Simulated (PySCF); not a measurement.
# CS (carbon monosulfide) at MP2/STO-6G

Aim: the energy change on altering one bond length of CS (carbon monosulfide) at MP2/STO-6G, from 2 runs. The job is set up through a Python script.

Program for the calculation: PySCF 2.14.0.

21 further runs of the same task are left out: 10 that didn't finish, 11 set aside as unsound or not needed.

**What is known from experiment.**

Carbon monosulfide is a diatomic molecule, described here in the gas phase. The values are compiled ones from reference works.

The equilibrium distance between carbon and sulfur is given as 1.53 Å [5], and a second compilation puts the bond length at 1.5349 Å [7], which rounds to the same figure. The rotational constant of the vibrational ground state, B₀, is 0.817085 cm⁻¹ [9]. Zero-point vibration makes B₀ smaller, by roughly 0.4 %, than the constant Bₑ that follows from a calculated equilibrium bond length.

The electric dipole moment is listed as 1.958 D [4] and as 1.98 D [5], a difference of about 0.02 D.

For the first ionisation energy, one compilation gives 11.33 ± 0.01 eV [1] and another 11.71 eV [2]. The higher figure is an old one and lies well above the usual value of about 11.3 eV, so the lower is to be preferred. Electron spectroscopy gives a vertical ionisation energy of 11.4 eV for the outermost valence shell [3]; this refers to ionisation at the geometry of the neutral molecule, and is to be compared with a calculation in which the ion is not allowed to relax. The electron affinity is small, at 0.21 eV [6] or 0.20 eV [2].

The energy needed to break the molecule into its atoms is listed as 173.6 ± 3.5 kcal/mol [7], an old value; more recent work places it slightly lower. The proton affinity, which measures the energy released when the gaseous molecule takes up a proton, is 791.5 kJ/mol [8].

Sources

[1] a printed reference work, on ionization potentials of gas-phase molecules
[2] a printed reference work, on absolute electronegativity and hardness of atoms and ligands
[3] a printed reference work, on molecular photoionization in astrophysics and aeronomy
[4] a printed reference work, on electric dipole moments of small molecules
[5] a printed reference work, on bond lengths and dipole moments of small molecules
[6] a printed reference work, on molecular dipole moments, polarizabilities and electron affinities
[7] a printed reference work, on bond lengths and energies of heteronuclear diatomics
[8] a printed reference work, on gas-phase proton affinities of small molecules
[9] a printed reference work, on infrared, rotational and Raman spectroscopy of small molecules

This is context; the session makes no direct comparison.

## (1) The system as given

CS has 2 atoms, charge 0, and is taken as a singlet. SMILES: `[C-]#[S+]`. Geometry: the measured bond length.

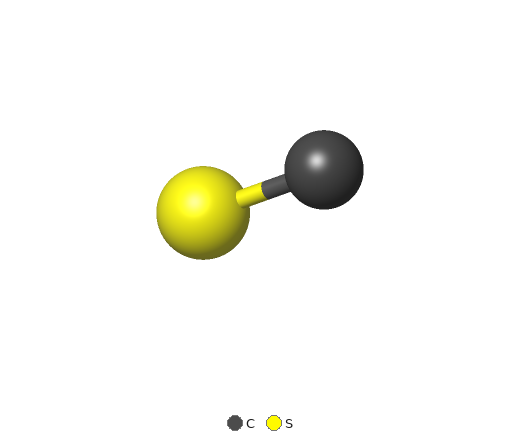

The structure, seen from a chosen angle (carbon dark grey, sulfur yellow).

## (2) A single-point energy at MP2/STO-6G

run.py reads:

```python
from pyscf import gto, mp

mol = gto.M(
    atom='C 0.000000 0.000000 0.000000; S 0.000000 0.000000 1.534941',
    verbose=4,
    basis='sto-6g',
    max_memory=1860,
    charge=0,
)

mf = mol.RHF()
mf.conv_tol = 1e-10
mf.kernel()
if not mf.converged:
    mf = mf.newton().run(mf.mo_coeff, mf.mo_occ)

pt = mp.MP2(mf, frozen=6).run()
e_final = pt.e_tot
print('Final energy', e_final)
```

On the command line:

```sh
$ OMP_NUM_THREADS=1 python run.py
```

The log of the run:

```text
PySCF version 2.14.0

[INPUT] num. atoms = 2
[INPUT] num. electrons = 22
[INPUT] charge = 0
[INPUT] spin (= nelec alpha-beta = 2S) = 0
[INPUT] symmetry False subgroup None
[INPUT] Mole.unit = angstrom
[INPUT] Symbol           X                Y                Z      unit          X                Y                Z       unit  Magmom
[INPUT]  1 C      0.000000000000   0.000000000000   0.000000000000 AA    0.000000000000   0.000000000000   0.000000000000 Bohr   0.0
[INPUT]  2 S      0.000000000000   0.000000000000   1.534941000000 AA    0.000000000000   0.000000000000   2.900618107366 Bohr   0.0

nuclear repulsion = 33.0963940948349
number of shells = 8
number of NR pGTOs = 84
number of NR cGTOs = 14
basis = sto-6g
ecp = {}

******** <class 'pyscf.scf.hf.RHF'> ********
method = RHF
initial guess = minao
damping factor = 0
level_shift factor = 0
DIIS = <class 'pyscf.scf.diis.CDIIS'>
diis_start_cycle = 1
diis_space = 8
diis_damp = 0
SCF conv_tol = 1e-10
SCF conv_tol_grad = None
SCF max_cycles = 50
direct_scf = True
direct_scf_tol = 1e-13
Set gradient conv threshold to 1e-05
Initial guess from minao.
init E= -433.708550259847
  HOMO = -0.222920282868993  LUMO = 0.0982951641715519  gap/eV = 8.74072
cycle= 1 E= -433.805035677637  delta_E= -0.0965  |g|= 0.292  |ddm|= 2.15
  HOMO = -0.335702838344051  LUMO = 0.208244077876913  gap/eV = 14.80155
cycle= 2 E= -433.803947948077  delta_E= 0.00109  |g|= 0.303  |ddm|= 0.761
  HOMO = -0.338026064459389  LUMO = 0.246979692880108  gap/eV = 15.91882
cycle= 3 E= -433.834324442181  delta_E= -0.0304  |g|= 0.019  |ddm|= 0.373
  HOMO = -0.341804235023376  LUMO = 0.248799558481613  gap/eV = 16.07115
cycle= 4 E= -433.834591528783  delta_E= -0.000267  |g|= 0.00698  |ddm|= 0.0631
  HOMO = -0.343036473272145  LUMO = 0.247622495043813  gap/eV = 16.07265
cycle= 5 E= -433.834621003033  delta_E= -2.95e-05  |g|= 0.000569  |ddm|= 0.025
  HOMO = -0.342944913544327  LUMO = 0.247861914328646  gap/eV = 16.07667
cycle= 6 E= -433.834621179982  delta_E= -1.77e-07  |g|= 9.41e-05  |ddm|= 0.00181
  HOMO = -0.342969277156622  LUMO = 0.247825024003324  gap/eV = 16.07633
cycle= 7 E= -433.834621183531  delta_E= -3.55e-09  |g|= 7.48e-06  |ddm|= 0.000258
  HOMO = -0.342966950315724  LUMO = 0.247828098186278  gap/eV = 16.07635
cycle= 8 E= -433.834621183563  delta_E= -3.19e-11  |g|= 8.59e-08  |ddm|= 2.71e-05
  HOMO = -0.342967061343059  LUMO = 0.247828033598754  gap/eV = 16.07635
Extra cycle  E= -433.834621183563  delta_E=    0  |g|= 4.34e-08  |ddm|= 1.71e-07
converged SCF energy = -433.834621183563

******** <class 'pyscf.mp.mp2.RMP2'> ********
nocc = 5, nmo = 8
frozen orbitals 6
E(RMP2) = -433.958563422291  E_corr = -0.123942238727973
E(SCS-RMP2) = -433.955058752999  E_corr = -0.120437569436445
E_corr(same-spin) = -0.0326459042736024
E_corr(oppo-spin) = -0.0912963344543703
Final energy -433.958563422291
```

Run time: 0.85 s. Hardware: 1 thread of Arm Neoverse V1, shared host; peak memory 0.12 GiB.

## (3) The distorted shape at the same level

job.py reads:

```python
from pyscf import gto, scf, mp

molecule = gto.M(
    atom='''
C    0.000000   0.000000  -0.306959
S    0.000000   0.000000   1.534941
''',
    basis='sto-6g',
    verbose=3,
    max_memory=1860,
)

calc0 = scf.RHF(molecule)
calc0.conv_tol = 1e-10
calc0.kernel()
if not calc0.converged:
    calc0 = calc0.newton().run(calc0.mo_coeff, calc0.mo_occ)

pt = mp.MP2(calc0, frozen=6).run()
e_final = pt.e_tot
print('E = %.10f Eh' % e_final)
```

On the command line:

```sh
$ OMP_NUM_THREADS=1 python job.py
```

The log of the run:

```text
converged SCF energy = -433.740602422543
E(RMP2) = -433.905833346882  E_corr = -0.16523092433873
E(SCS-RMP2) = -433.899162643772  E_corr = -0.158560221228328
E = -433.9058333469 Eh
```

It took 0.85 s on 1 thread of Arm Neoverse V1, shared host; peak memory 0.12 GiB.

## (4) Summary of results

At MP2/STO-6G, 6 core orbitals frozen:

```
                                                         quantity          value
                                        first shape: total energy  -433.95856 Eh
                first shape: dipole moment (Hartree–Fock density)         0.97 D
                 first shape: HOMO energy (Hartree–Fock orbitals)       -9.33 eV
                 first shape: LUMO energy (Hartree–Fock orbitals)        6.74 eV
               first shape: HOMO–LUMO gap (Hartree–Fock orbitals)       16.08 eV
         first shape: correlation energy (6 core orbitals frozen)     -123.9 mEh
                                    distorted shape: total energy  -433.90583 Eh
            distorted shape: dipole moment (Hartree–Fock density)         0.39 D
             distorted shape: HOMO energy (Hartree–Fock orbitals)       -7.15 eV
             distorted shape: LUMO energy (Hartree–Fock orbitals)        5.08 eV
           distorted shape: HOMO–LUMO gap (Hartree–Fock orbitals)       12.23 eV
     distorted shape: correlation energy (6 core orbitals frozen)     -165.2 mEh
energy change with the C1–S2 bond stretched from 1.535 to 1.842 Å       1.435 eV
```

What this shows: With the C1–S2 bond stretched from 1.535 to 1.842 Å the energy rises by 1.43 eV (33 kcal/mol). The first shape isn't relaxed at this level, so the change isn't measured from a minimum. The minimal basis adds a large error of its own.
